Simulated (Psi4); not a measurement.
# SiF2 (SMILES F[Si]F) at HSE06/def2-TZVP

What is the vertical ionisation energy of SiF2 at HSE06/def2-TZVP? 

The calculation is run with Psi4 1.11.

**What is known from experiment.**

The species is the free difluorosilylene molecule, with a singlet ground state, X ¹A₁. All values are taken from reference works.

Geometry offers the most direct comparison. Microwave spectroscopy gives an equilibrium Si–F distance of 1.590 Å and an equilibrium F–Si–F angle of 100.8° [5], which correspond to the minimum of a calculated potential surface. The effective r₀ angle is 101.0° [4]. The rotational constants A₀ = 1.021, B₀ = 0.294 and C₀ = 0.228 cm⁻¹ [4] belong to the ground vibrational level, so constants computed from a static geometry differ from them by vibrational averaging.

For the gas, the symmetric stretch is given as 853 cm⁻¹ and the bend as 344 cm⁻¹ [3]. A second compilation puts the bend at 345 cm⁻¹, listed with matrix data but possibly from gas-phase work, and the symmetric and antisymmetric stretches of the matrix-isolated molecule at 851.5 and 864.6 cm⁻¹ [2]. These are observed fundamentals. Harmonic frequencies should lie above them, by roughly 10 cm⁻¹ for the stretches and less for the bend. The matrix values also contain a shift due to the host, which a calculation on the free molecule leaves out.

The electric dipole moment of the singlet is 1.23 ± 0.02 D [1].

Two excited states have r₀ structures from electronic spectroscopy. The triplet ³B₁ has a bond length of 1.586 Å and an angle of 113.1°, and the singlet ¹B₁ has 1.601 Å and 115.9° [3]. The origin T₀₀ of the triplet lies 26319.478 cm⁻¹ above the ground state [3]. It connects the lowest vibrational levels of the two states, so its counterpart is the adiabatic energy difference corrected for the change in zero-point energy, not the vertical excitation energy. The singlet A ¹B₁ is excited from the ground state at 225 nm in laser-induced fluorescence on fluorine-containing plasmas [6]. That wavelength marks a vibronic transition and is likewise no measure of the vertical energy.

The enthalpy of formation is much less settled. The values for the gas are −638 ± 6 kJ/mol at 298 K [9], −619 ± 17 kJ/mol from tensimetric work [7], −587.85 kJ/mol [8] and −582 kJ/mol from transpiration measurements [7]. The first two agree within their uncertainties. The last two are older values and carry less weight. With 56 kJ/mol between the extremes, the set can expose a gross error in a computed enthalpy but cannot rank good methods.

The first ionisation energy of 11.29 ± 0.1 eV, from retarding-potential-difference electron impact [10], is an old threshold. Later values are lower, near 10.8 eV, and it is a poor target for calculation.

Sources

[1] a printed reference work, on gas-phase electric dipole moments of inorganic molecules
[2] a printed reference work, on vibrational frequencies of triatomic metal halides
[3] a printed reference work, on spectroscopy of triatomic heavy carbene analogs
[4] a printed reference work, on rotational constants and geometry of small molecules
[5] a printed reference work, on gas-phase molecular structures of inorganic molecules
[6] a printed reference work, on laser-induced fluorescence detection of plasma species
[7] a printed reference work, on structures and heats of formation of silylenes
[8] a printed reference work, on thermochemical and exergy tables of inorganic chemicals
[9] a printed reference work, on enthalpies of formation of free radicals
[10] a printed reference work, on ionization and appearance potentials of silicon compounds

This is context; the session makes no direct comparison.

### Step 1. The system as given

The species is SiF2 (3 atoms), meant as a singlet with charge 0. SMILES: `F[Si]F`. The shape is that of a PBE0-D4/def2-TZVP optimisation.

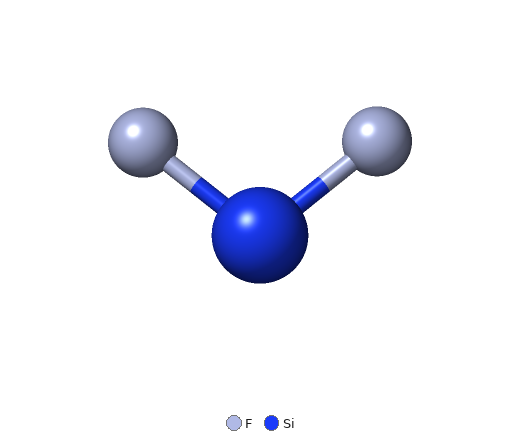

The structure, seen from a chosen angle (fluorine light blue, silicon blue).

### Step 2. Energy and gradient at HSE06/def2-TZVP

File input.json:

```json
{
  "schema_name": "qcschema_input",
  "schema_version": 1,
  "molecule": {
    "schema_name": "qcschema_molecule",
    "schema_version": 2,
    "symbols": ["F", "Si", "F"],
    "geometry": [0.31426145, 2.35611053, 0.43350317, -1.12419807, -0.08768329, -0.62379859, 0.80993662, -2.26842724, 0.19029542],
    "molecular_charge": 0,
    "molecular_multiplicity": 1,
    "fix_symmetry": "c1",
    "fix_com": true,
    "fix_orientation": true
  },
  "driver": "gradient",
  "model": {
    "method": "hse06",
    "basis": "def2-TZVP"
  },
  "keywords": {
    "puream": true,
    "e_convergence": 1e-09,
    "d_convergence": 1e-08,
    "scf_type": "pk",
    "dft_radial_points": 99,
    "dft_spherical_points": 590
  }
}
```

On the command line:

```
$ psi4 --qcschema input.json -n 1 --memory 1600MB
```

stdout (excerpt; [...] marks lines left out):

```text
[...]
  Running in c1 symmetry.
[...]
  Nuclear repulsion =  100.658413757844158
[...]
  Multiplicity = 1
[...]
  Nalpha       = 16
  Nbeta        = 16
[...]
    Number of basis functions: 99
[...]
   @RKS iter   1:  -488.99651439852005   -4.45131e-01   6.00609e-03 DIIS/ADIIS
[...]
   @RKS iter  10:  -489.09533620923850   -1.02318e-11   1.61106e-09 DIIS
[...]
    Orbital Energies [Eh]
    ---------------------
    Doubly Occupied:
       1A    -66.318136     2A    -24.765104     3A    -24.765099
       4A     -5.381512     5A     -3.717318     6A     -3.714645
       7A     -3.711021     8A     -1.229700     9A     -1.208209
      10A     -0.572058    11A     -0.506159    12A     -0.477135
      13A     -0.473907    14A     -0.445031    15A     -0.428295
      16A     -0.290609
[...]
  @RKS Final Energy:  -489.09533620923850
   => Energetics <=
    Nuclear Repulsion Energy =            100.6584137578441585
    One-Electron Energy =                -880.6002335551961551
    Two-Electron Energy =                 322.8332775743925822
    DFT Exchange-Correlation Energy =     -31.9867939862790891
    Empirical Dispersion Energy =           0.0000000000000000
    VV10 Nonlocal Energy =                  0.0000000000000000
    Total Energy =                       -489.0953362092384964
[...]
 Multipole Moments:
 ------------------------------------------------------------------------------------
     Multipole            Electronic (a.u.)      Nuclear  (a.u.)        Total (a.u.)
 ------------------------------------------------------------------------------------
 L = 1.  Multiply by 2.5417464519 to convert [e a0] to [Debye]
 Dipole X            :          5.2410870           -5.6209903           -0.3799033
 Dipole Y            :          0.4087980           -0.4384165           -0.0296184
 Dipole Z            :          2.9081924           -3.1189930           -0.2108006
 Magnitude           :                                                    0.4354775
[...]
  -Total Gradient:
     Atom            X                  Y                   Z
    ------   -----------------  -----------------  -----------------
       1       -0.000149151913    -0.000396224303    -0.000125503819
       2        0.000536670145     0.000045282172     0.000298169751
       3       -0.000228064818     0.000363362959    -0.000084189687
[...]
```

The result, in JSON:

```text
{
 "driver": "gradient",
 "model": {
  "method": "hse06",
  "basis": "def2-TZVP"
 },
 "success": true,
 "return_result": [-0.00014915191304264164, -0.00039622430338992487, -0.00012550381904329055, 0.0005366701452860778, 4.5282172458627895e-05, 0.0002981697512470516, -0.0002280648181507139, 0.0003633629590716059, -8.41896866877953e-05],
 "properties": {
  "calcinfo_nbasis": 99,
  "calcinfo_nmo": 99,
  "calcinfo_nalpha": 16,
  "calcinfo_nbeta": 16,
  "calcinfo_natom": 3,
  "nuclear_repulsion_energy": 100.65841375784416,
  "return_energy": -489.0953362092385,
  "return_gradient": [-0.00014915191304264164, -0.00039622430338992487, -0.00012550381904329055, 0.0005366701452860778, 4.5282172458627895e-05, 0.0002981697512470516, -0.0002280648181507139, 0.0003633629590716059, -8.41896866877953e-05],
  "scf_one_electron_energy": -880.6002335551962,
  "scf_two_electron_energy": 322.8332775743926,
  "scf_xc_energy": -31.98679398627909,
  "scf_dipole_moment": [-0.3799033150338751, -0.0296184182267889, -0.21080055197293568],
  "scf_total_energy": -489.0953362092385,
  "scf_total_gradient": [-0.00014915191304264164, -0.00039622430338992487, -0.00012550381904329055, 0.0005366701452860778, 4.5282172458627895e-05, 0.0002981697512470516, -0.0002280648181507139, 0.0003633629590716059, -8.41896866877953e-05],
  "scf_iterations": 10
 }
}
```

It took 22 s on 1 thread of Intel Xeon 6975P-C (Granite Rapids), shared host; peak memory 0.88 GiB.

### Step 3. The doublet cation: a single-point energy at UHSE06/def2-TZVP

File job.in:

```
memory 1600 MB

molecule {
  1 2
  F      0.166300     1.246800     0.229400
  Si    -0.594900    -0.046400    -0.330100
  F      0.428600    -1.200400     0.100700
  units angstrom
  symmetry c1
  no_reorient
  no_com
}

set {
  basis def2-TZVP
  reference uks
  puream true
  e_convergence 1e-09
  d_convergence 1e-08
  scf_type pk
  dft_radial_points 99
  dft_spherical_points 590
  maxiter 100
}

result, w = energy("hse06", return_wfn=True)
oeprop(w, "WIBERG_LOWDIN_INDICES", "QUADRUPOLE", "MAYER_INDICES", title="HSE06")
```

On the command line:

```
$ psi4 -i job.in -o job.out -n 1
```

job.out (excerpt; [...] marks lines left out):

```text
[...]
  Running in c1 symmetry.
[...]
  Nuclear repulsion =  100.658413605206448
[...]
  Multiplicity = 2
[...]
  Nalpha       = 16
  Nbeta        = 15
[...]
    Number of basis functions: 99
[...]
   @UKS iter   1:  -488.58875803499552   -3.73748e-02   5.53848e-03 DIIS/ADIIS
[...]
   @UKS iter  11:  -488.69200850873978   -2.21121e-11   9.61529e-09 DIIS
[...]
   @S^2 Observed:                7.527304063E-01
[...]
  @UKS Final Energy:  -488.69200850873978
   => Energetics <=
    Nuclear Repulsion Energy =            100.6584136052064480
    One-Electron Energy =                -870.5522137904142710
    Two-Electron Energy =                 312.9191378281375933
    DFT Exchange-Correlation Energy =     -31.7173461516694921
    Empirical Dispersion Energy =           0.0000000000000000
    VV10 Nonlocal Energy =                  0.0000000000000000
    Total Energy =                       -488.6920085087397752
[...]
 Multipole Moments:
 ------------------------------------------------------------------------------------
     Multipole            Electronic (a.u.)      Nuclear  (a.u.)        Total (a.u.)
 ------------------------------------------------------------------------------------
 L = 1.  Multiply by 2.5417464519 to convert [e a0] to [Debye]
 Dipole X            :          3.9374969           -5.6209904           -1.6834934
 Dipole Y            :          0.3071161           -0.4384165           -0.1313004
 Dipole Z            :          2.1848515           -3.1189930           -0.9341415
 Magnitude           :                                                    1.9297695
 L = 2.  Multiply by 1.3450342976 to convert [e a0^2] to [Debye ang]
 Quadrupole XX       :        -35.2669645           24.4863165          -10.7806479
 Quadrupole XY       :          8.8374104           -8.4916006            0.3458097
[...]
```

It took 17 s on 1 thread of Intel Xeon 6975P-C (Granite Rapids), shared host; peak memory 0.88 GiB.

### Step 4. Outcome

Level: HSE06/def2-TZVP.

| quantity | value |
| --- | --- |
| singlet SiF2: total energy | -489.09534 Eh |
| singlet SiF2: dipole moment | 1.11 D |
| singlet SiF2: HOMO energy | -7.91 eV |
| singlet SiF2: LUMO energy | -2.51 eV |
| singlet SiF2: HOMO–LUMO gap | 5.40 eV |
| singlet SiF2: largest force on an atom | 0.032 eV/Å |
| doublet cation: total energy | -488.69201 Eh |
| doublet cation: HOMO energy (highest over α and β) | -17.48 eV |
| doublet cation: LUMO energy (lowest over α and β) | -13.94 eV |
| doublet cation: ⟨S²⟩ | 0.753 |
| vertical ionisation energy (to the doublet cation) | 10.975 eV |

The vertical ionisation energy comes to 10.98 eV (1059 kJ/mol). −ε(HOMO) before ionisation, 7.91 eV, is 3.07 eV below this ionisation energy.
